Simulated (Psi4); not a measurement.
**UMP2/aug-cc-pVTZ (density fitting, density fitting for correlation, sweep point 9) run of SiH3 (silyl radical)**

We compute a structure relaxation of SiH3 (silyl radical). 

Program for the calculation: Psi4 1.11.

2 further runs of the same task are left out: 2 set aside as unsound or not needed.

**Experimental background.**

The silyl radical is a pyramid of $C_{3v}$ symmetry with three Si–H bonds and an unpaired electron in a silicon orbital of mixed 3s and 3p character; the values below are compiled ones from reference works. The 3p part of that orbital appears in ESR of the radical isolated in krypton, where the $^{29}\mathrm{Si}$ anisotropic coupling constant $B$ has a magnitude of $24$ G [5]. The isotropic $^{1}\mathrm{H}$ coupling of the matrix-trapped radical is $8.1$ G [6]. In krypton the radical rotates, and the observed $g_\perp = 2.005$ and $g_\parallel = 2.007$ [5] are motional averages, not the principal values of a fixed molecule.

The pyramid inverts through a planar form, and its umbrella mode $\nu_2$ ($A_1$) lies at $727.9\ \mathrm{cm^{-1}}$ in the gas [4]. This is an anharmonic interval in a double-well potential, so a harmonic frequency computed at the pyramidal minimum should lie above it.

For the energy of the bonds, the enthalpy of formation of the gas at $298$ K is given as $205.4 \pm 13$ kJ/mol [1] and as $200.4 \pm 2.5$ kJ/mol [2], which agree within their uncertainties. The $\mathrm{H_2Si{-}H}$ dissociation energy is listed as $268$ kJ/mol [3], which is low against the usual value of about $290$ kJ/mol and is doubtful as a benchmark. Adding an electron to the half-filled orbital releases $1.406$ eV, the electron affinity [3].

Sources

[1] a printed reference work, on heats of formation of free radicals
[2] a printed reference work, on enthalpies of formation of free radicals
[3] a printed reference work, on structure and properties of AH3 type molecules
[4] a printed reference work, on vibrational frequencies of pyramidal XH3 molecules
[5] a printed reference work, on ESR of matrix-isolated Group IV hydride radicals
[6] a printed reference work, on EPR hyperfine couplings of small inorganic radicals

This is context; the session makes no direct comparison.

**1. The structure to begin with**

The species is SiH3 (4 atoms), meant as a doublet with charge 0. SMILES: `[SiH3]`. The coordinates come from a PBE0-D4/def2-TZVP relaxation. The run starts from this shape.

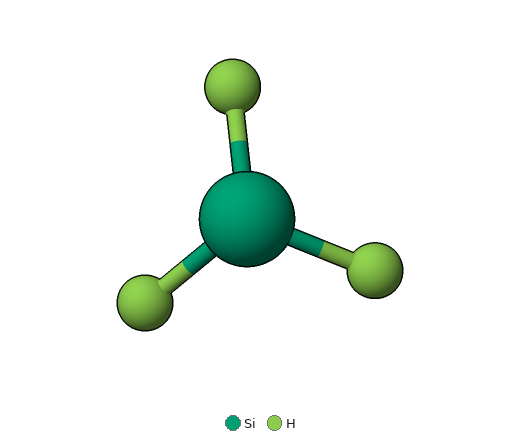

The structure, seen from a chosen angle (silicon teal, hydrogen green).

**2. A geometry optimisation at UMP2/aug-cc-pVTZ (density fitting, density fitting for correlation, sweep point 9)**

Contents of input.in:

```
memory 1.6 GB

molecule m {
  0 2
  Si     0.293780    -0.026900    -0.164030
  H      0.559150     0.665300     1.123900
  H     -0.224040    -1.401650     0.060130
  H     -0.628890     0.763250    -1.019990
  symmetry c1
}

set {
  reference       uhf
  puream          true
  scf_type        df
  num_frozen_docc 5
  g_convergence   gau_tight
  geom_maxiter    50
  maxiter         100
}

opt("mp2/aug-cc-pVTZ")
```

Run with:

```bash
$ psi4 input.in input.out -n 1
```

input.out:

```text
Psi4 1.11 release

gradient() will perform analytic gradient computation.
    For method 'MP2', SCF Algorithm Type (re)set to DISK_DF.

   => Loading Basis Set <=

    Name: AUG-CC-PVTZ
    Role: ORBITAL
    Keyword: BASIS

         ---------------------------------------------------------
                                   SCF
                              UHF Reference
                        1 Threads,   1525 MiB Core
         ---------------------------------------------------------

  ==> Geometry <==

    Molecular point group: c1
    Full point group: C1

    Geometry (in Angstrom), charge = 0, multiplicity = 2:

       Center              X                  Y                   Z               Mass
    ------------   -----------------  -----------------  -----------------  -----------------
         SI           0.038203226073    -0.003498082856    -0.021330828105    27.976926534650
         H            0.303573226073     0.688701917144     1.266599171895     1.007825032230
         H           -0.479616773927    -1.378248082856     0.202829171895     1.007825032230
         H           -0.884466773927     0.786651917144    -0.877290828105     1.007825032230

  Running in c1 symmetry.

  Rotational constants: A =      4.70245  B =      4.70238  C =      2.77977 [cm^-1]
  Rotational constants: A = 140975.81792  B = 140973.94612  C =  83335.43846 [MHz]
  Nuclear repulsion =   15.603296005737015

  Charge       = 0
  Multiplicity = 2
  Electrons    = 17
  Nalpha       = 9
  Nbeta        = 8

  ==> Algorithm <==

  SCF Algorithm Type is DISK_DF.
  DIIS enabled.
  MOM disabled.
  Fractional occupation disabled.
  Guess Type is SAD.
  Energy threshold   = 1.00e-10
  Density threshold  = 1.00e-10
  Integral threshold = 1.00e-12

  ==> Primary Basis <==

  Basis Set: AUG-CC-PVTZ
    Blend: AUG-CC-PVTZ
    Number of shells: 43
    Number of basis functions: 119
    Number of Cartesian functions: 134
    Spherical Harmonics?: true
    Max angular momentum: 3

   => Loading Basis Set <=

    Name: (AUG-CC-PVTZ AUX)
    Role: JKFIT
    Keyword: DF_BASIS_SCF

  ==> Integral Setup <==

  ==> DiskDFJK: Density-Fitted J/K Matrices <==

    J tasked:                  Yes
    K tasked:                  Yes
    wK tasked:                  No
    Integrals threads:           1
    Memory [MiB]:             1144
    Algorithm:                Core
    Integral Cache:           SAVE
    Schwarz Cutoff:          1E-12
    Fitting Condition:       1E-10

   => Auxiliary Basis Set <=

  Basis Set: (AUG-CC-PVTZ AUX)
    Blend: AUG-CC-PVTZ-JKFIT
    Number of shells: 84
    Number of basis functions: 284
    Number of Cartesian functions: 345
    Spherical Harmonics?: true
    Max angular momentum: 4

  Minimum eigenvalue in the overlap matrix is 1.2946998402E-04.
  Reciprocal condition number of the overlap matrix is 1.6624504625E-05.
    Using symmetric orthogonalization.

  ==> Pre-Iterations <==

  SCF Guess: Superposition of Atomic Densities via on-the-fly atomic UHF (no occupation information).

   -------------------------
    Irrep   Nso     Nmo
   -------------------------
     A        119     119
   -------------------------
    Total     119     119
   -------------------------

  ==> Iterations <==

                           Total Energy        Delta E     RMS |[F,P]|

   @DF-UHF iter SAD:  -290.08798627124736   -2.90088e+02   0.00000e+00
   @DF-UHF iter   1:  -290.61409628771833   -5.26110e-01   1.29417e-03 DIIS/ADIIS
   @DF-UHF iter   2:  -290.63608847003343   -2.19922e-02   4.16928e-04 DIIS/ADIIS
   @DF-UHF iter   3:  -290.63954083163327   -3.45236e-03   1.70175e-04 DIIS/ADIIS
   @DF-UHF iter   4:  -290.64053824739364   -9.97416e-04   4.23765e-05 DIIS
   @DF-UHF iter   5:  -290.64061286603794   -7.46186e-05   1.32080e-05 DIIS
   @DF-UHF iter   6:  -290.64062034611777   -7.48008e-06   4.57943e-06 DIIS
   @DF-UHF iter   7:  -290.64062110869446   -7.62577e-07   1.62852e-06 DIIS
   @DF-UHF iter   8:  -290.64062120429656   -9.56021e-08   3.96567e-07 DIIS
   @DF-UHF iter   9:  -290.64062121023983   -5.94326e-09   1.48055e-07 DIIS
   @DF-UHF iter  10:  -290.64062121113568   -8.95852e-10   4.49026e-08 DIIS
   @DF-UHF iter  11:  -290.64062121121032   -7.46354e-11   1.02195e-08 DIIS
   @DF-UHF iter  12:  -290.64062121121418   -3.86535e-12   2.17943e-09 DIIS
   @DF-UHF iter  13:  -290.64062121121481   -6.25278e-13   5.69202e-10 DIIS
   @DF-UHF iter  14:  -290.64062121121430    5.11591e-13   1.41812e-10 DIIS
   @DF-UHF iter  15:  -290.64062121121412    1.70530e-13   2.86761e-11 DIIS
  Energy and wave function converged.

  ==> Post-Iterations <==

   @Spin Contamination Metric:   5.219390311E-03
   @S^2 Expected:                7.500000000E-01
   @S^2 Observed:                7.552193903E-01
   @S   Expected:                5.000000000E-01
   @S   Observed:                5.000000000E-01

    Orbital Energies [Eh]
    ---------------------

    Alpha Occupied:

       1A    -68.789395     2A     -6.138634     3A     -4.251480
       4A     -4.241350     5A     -4.241350     6A     -0.729510
       7A     -0.493195     8A     -0.493193     9A     -0.337179

    Alpha Virtual:

      10A      0.031615    11A      0.056790    12A      0.056790
      13A      0.063331    14A      0.068620    15A      0.068620
      16A      0.128245    17A      0.138853    18A      0.138853
[... 33 lines of this table left out ...]
     118A      5.064388   119A      6.482231

    Beta Occupied:

       1A    -68.783312     2A     -6.129749     3A     -4.237260
       4A     -4.237260     5A     -4.228167     6A     -0.683884
       7A     -0.485743     8A     -0.485741

    Beta Virtual:

[... 13 lines left out ...]
  @DF-UHF Final Energy:  -290.64062121121412
[... 6 lines left out ...]
    Total Energy =                       -290.6406212112141247
[... 67 lines left out ...]
  DIE_IF_NOT_CONVERGED          => (empty)
[... 30 lines left out ...]
  MBIS_D_CONVERGENCE            => (empty)
[... 70 lines left out ...]
	Warning: cc_lambda option is changed to TRUE
[... 35 lines left out ...]
	DF-SOS-MP2 Total Energy (a.u.)     :  -290.77605355150990
[... 89 lines left out ...]
	Measures of convergence in internal coordinates in au.
[... 108 lines left out ...]
   @DF-UHF iter   0:  -290.64859437781536   -2.90649e+02   1.85156e-04
[... 3 lines left out ...]
   @DF-UHF iter   4:  -290.64069215437735   -2.55025e-08   4.74776e-07 DIIS
[... 3 lines left out ...]
   @DF-UHF iter   8:  -290.64069216395529   -1.35287e-11   5.42401e-09 DIIS
[... 3 lines left out ...]
  Energy and wave function converged.
[... 6 lines left out ...]
   @S   Expected:                5.000000000E-01
[... 13 lines left out ...]
    Nuclear Repulsion Energy =             15.6934664741300285
[... 26 lines left out ...]
 Dipole X            :          0.9837954           -0.9936258           -0.0098304
[... 53 lines left out ...]
  E_CONVERGENCE                 => 1e-08           !
[... 51 lines left out ...]
  PCG_CONVERGENCE               => (empty)
[... 40 lines left out ...]
	For this residual convergence, default PCG convergence is:     1.00e-07
[... 35 lines left out ...]
	DF-SCS(N)-MP2 Total Energy (a.u.)  :  -290.66600176308231
[... 93 lines left out ...]
	   Step    Total Energy     Delta E     Max Force     RMS Force      Max Disp      RMS Disp
[... 73 lines left out ...]
   @DF-UHF iter   1:  -290.64069253697500   -7.28602e-04   1.46892e-06 DIIS
[... 3 lines left out ...]
   @DF-UHF iter   5:  -290.64069256732193   -5.72982e-11   2.06717e-08 DIIS
[... 3 lines left out ...]
   @DF-UHF iter   9:  -290.64069256734047    1.70530e-13   1.41470e-10 DIIS
[... 6 lines left out ...]
   @S^2 Expected:                7.500000000E-01
[... 4 lines left out ...]
    Final Occupation by Irrep:
[... 12 lines left out ...]
    Two-Electron Energy =                 127.3469776724076468
[... 26 lines left out ...]
 Dipole Z            :         -0.5494882            0.5548820            0.0053937
[... 70 lines left out ...]
  MAX_MOGRAD_CONVERGENCE        => (empty)
[... 56 lines left out ...]
  R_CONVERGENCE                 => (empty)
[... 50 lines left out ...]
	DF-SCS-MP2 Total Energy (a.u.)     :  -290.77047091126042
[... 88 lines left out ...]
	                                 ==> Convergence Check <==
[... 77 lines left out ...]
                           Total Energy        Delta E     RMS |[F,P]|
[... 4 lines left out ...]
   @DF-UHF iter   3:  -290.64069269944969   -5.68434e-12   7.41703e-09 DIIS
[... 3 lines left out ...]
   @DF-UHF iter   7:  -290.64069269945225    5.68434e-14   1.05778e-10 DIIS
[... 6 lines left out ...]
   @S^2 Expected:                7.500000000E-01
[... 35 lines left out ...]
    Final Occupation by Irrep:
[... 12 lines left out ...]
    Two-Electron Energy =                 127.3471088826513551
[... 26 lines left out ...]
 Dipole Z            :         -0.5495539            0.5549287            0.0053749
[... 70 lines left out ...]
  MAX_MOGRAD_CONVERGENCE        => (empty)
[... 56 lines left out ...]
  R_CONVERGENCE                 => (empty)
[... 15 lines left out ...]
	Warning: cc_lambda option is changed to TRUE
	For this residual convergence, default PCG convergence is:     1.00e-07
	For this energy convergence, default residual convergence is:     3.16e-07

 ==============================================================================
 ==============================================================================
 ==============================================================================

                       DF-MP2

 ==============================================================================
 ==============================================================================
 ==============================================================================

	MO spaces...

	 FC   AOCC   BOCC  AVIR   BVIR   FV
	------------------------------------------
	  5     4     3   110    111     0
	Reading DF integrals from disk ...
	Number of basis functions in the DF-HF basis: 284
	Number of basis functions in the DF-CC basis: 285

	Minimum required memory for amplitudes:      4.43 MB

	Computing DF-MP2 energy using SCF MOs (Canonical DF-MP2)...
	=======================================================================
	Nuclear Repulsion Energy (a.u.)    :    15.68515129438041
	DF-HF Energy (a.u.)                :  -290.64069269945281
	REF Energy (a.u.)                  :  -290.64069269945281
	Alpha-Alpha Contribution (a.u.)    :    -0.01089596993465
	Alpha-Beta Contribution (a.u.)     :    -0.10415450302453
	Beta-Beta Contribution (a.u.)      :    -0.00348252078556
	Scaled_SS Correlation Energy (a.u.):    -0.00479283024007
	Scaled_OS Correlation Energy (a.u.):    -0.12498540362944
	DF-SCS-MP2 Total Energy (a.u.)     :  -290.77047093332231
	DF-SOS-MP2 Total Energy (a.u.)     :  -290.77609355338473
	DF-SCS(N)-MP2 Total Energy (a.u.)  :  -290.66599884312035
	DF-MP2 Correlation Energy (a.u.)   :    -0.11853299374474
	DF-MP2 Total Energy (a.u.)         :  -290.75922569319755
	=======================================================================

	Computing unrelaxed response density matrices...

	Forming independent-pairs...
	Number of alpha independent-pairs:990
	Number of beta independent-pairs :888
	Computing the generalized Fock matrix (GFM)...
	Computing the orbital gradient...
	Forming effective orbital gradient...
	Solving orbital Z-vector equations...

	            PCG Solver
	   ------------------------------
	Iter     RMS Z Vector        RMS Residual
	----    ---------------    ---------------
	  1         4.95e-04         1.32e-04
	  2         7.38e-05         6.59e-05
	  3         2.34e-05         1.45e-05
[... 4 lines of this table left out ...]
	  8         9.20e-08         3.19e-08

	Computing the relaxed PDMs and GFM...

	total time  =          2 seconds =       0.03 minutes

	Forming Gamma^tilde...
	Backtransforming OPDM, TPDM, and GFM to the AO basis...

	total time  =          1 seconds =       0.02 minutes
    Molecular point group: c1
    Full point group: C1

    Geometry (in Bohr), charge = 0, multiplicity = 2:

       Center              X                  Y                   Z
    ------------   -----------------  -----------------  -----------------
         SI           0.072232385777    -0.006613644546    -0.040329985831
         H            0.566146758351     1.294332341034     2.382053343836
         H           -0.905331562681    -2.589085707724     0.383414350546
         H           -1.665964984252     1.478346194493    -1.645919147108

  -Total gradient:
     Atom            X                  Y                   Z
    ------   -----------------  -----------------  -----------------
       1       -0.000003823440     0.000000330586     0.000002060795
       2        0.000001207011    -0.000000169480    -0.000000769586
       3        0.000001296155    -0.000000016828    -0.000000671814
       4        0.000001320275    -0.000000144279    -0.000000619395

    			-----------------------------------------

    			 OPTKING 3.0: for geometry optimizations

    			        with contributions from

    			-----------------------------------------

	                            ===> Fragment 1 <==

	 Z (Atomic Numbers)          Masses                          Geom
	      14.000000            27.976927          0.07223239 -0.00661364 -0.04032999
	       1.000000             1.007825          0.56614676  1.29433234  2.38205334
	       1.000000             1.007825         -0.90533156 -2.58908571  0.38341435
	       1.000000             1.007825         -1.66596498  1.47834619 -1.64591915

	 - Coordinate -           - BOHR/RAD -       - ANG/DEG -
	 R(1,2)           =         2.793627           1.478324
	 R(1,3)           =         2.793627           1.478324
	 R(1,4)           =         2.793627           1.478324
[... 5 lines of this table left out ...]
	 O(4,1,2,3)       =        -0.878546         -50.336984

	        --- Internal Coordinate Step in ANG or DEG, aJ/ANG or AJ/DEG ---
	-------------------------------------------------------------------------------
	           Coordinate      Previous         Force          Change          New
	           ----------      --------        ------          ------        ------
	               R(1,2)       1.47832        0.00000        0.00000       1.47833
	               R(1,3)       1.47832        0.00000        0.00000       1.47833
	               R(1,4)       1.47832        0.00000        0.00000       1.47833
[... 5 lines of this table left out ...]
	           O(4,1,2,3)     -50.33698       -0.00000       -0.00181     -50.33880
	-------------------------------------------------------------------------------

	                                 ==> Convergence Check <==

	Measures of convergence in internal coordinates in au.

	Criteria marked as inactive (o), active & met (*), and active & unmet ( ).

	----------------------------------------------------------------------------------------------
	   Step    Total Energy     Delta E     Max Force     RMS Force      Max Disp      RMS Disp
	----------------------------------------------------------------------------------------------
	  Convergence Criteria              o    1.50e-05 *    1.00e-05 *    6.00e-05 *    4.00e-05 *
	----------------------------------------------------------------------------------------------
	     4    -290.75922569   -6.65e-10 o    1.32e-06 *    8.58e-07 *    3.17e-05 *    1.94e-05 *  ~
	----------------------------------------------------------------------------------------------

Next Geometry in Ang
	Fragment 1 (Ang)

	   Si   0.0382354173  -0.0035008096  -0.0213480428
	    H   0.2995863070   0.6849297792   1.2605275141
	    H  -0.4790844713  -1.3700806963   0.2028960504
	    H  -0.8815930927   0.7823050772  -0.8709776536

    Final optimized geometry and variables:
    Molecular point group: c1
    Full point group: C1

    Geometry (in Angstrom), charge = 0, multiplicity = 2:

    SI           0.038223732425    -0.003499789973    -0.021341709408
    H            0.299591962414     0.684931177909     1.260528344158
    H           -0.479080831071    -1.370085152999     0.202894136553
    H           -0.881590703440     0.782307115606    -0.870982903255

    Psi4 run time: 0:00:29.63

[set-up sections that repeat, and orbital energies of the middle runs, are left out above]
```

On the terminal:

```text
Optimizer: Optimization complete!
```

Wall time 31 s (1 thread of Intel Xeon at 2.70GHz, shared host); peak memory 0.77 GiB.

Steps, from the record of the run:

```tsv
step	energy from the first frame kept (eV)	largest force (eV/Å)
0	0.0000	0.1450
1	-0.0017	0.0149
2	-0.0017	0.0003
3	-0.0017	0.0002
```

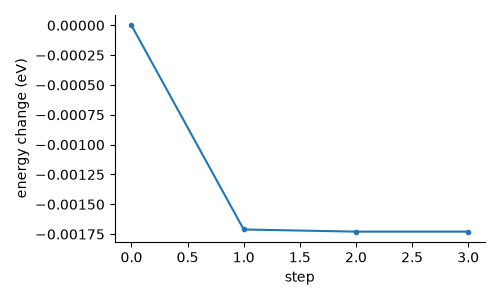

Energy along the run.

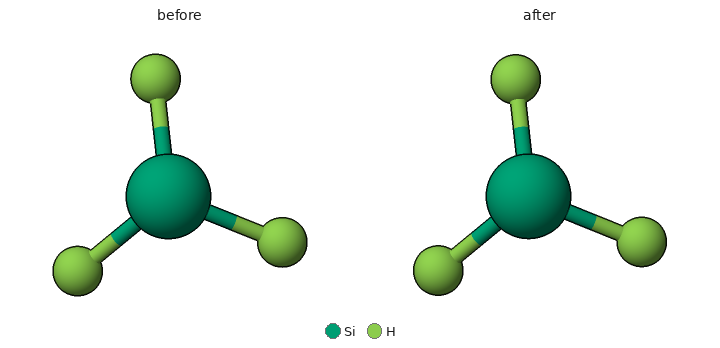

Before and after, at one scale.

After the run. Bond lengths: Si1–H2 1.478 Å, Si1–H3 1.478 Å, Si1–H4 1.478 Å. Angles: H2–Si1–H3 111.2°, H2–Si1–H4 111.2°, H3–Si1–H4 111.2°.

**3. Outcome**

At UMP2/aug-cc-pVTZ (density fitting, density fitting for correlation, sweep point 9), 5 core orbitals frozen:

| quantity | value |
| --- | --- |
| total energy at the end | -290.75923 Eh |
| HOMO energy (Hartree–Fock orbitals) (highest over α and β) | -9.18 eV |
| LUMO energy (Hartree–Fock orbitals) (lowest over α and β) | 0.65 eV |
| correlation energy (5 core orbitals frozen) | -118.5 mEh |
| ⟨S²⟩ of the reference determinant | 0.755 |

In words: At the final geometry: Bond lengths: Si1–H2 1.478 Å, Si1–H3 1.478 Å, Si1–H4 1.478 Å. Angles: H2–Si1–H3 111.2°, H2–Si1–H4 111.2°, H3–Si1–H4 111.2°. The optimisation took 4 steps and changed the energy by -0.002 eV.
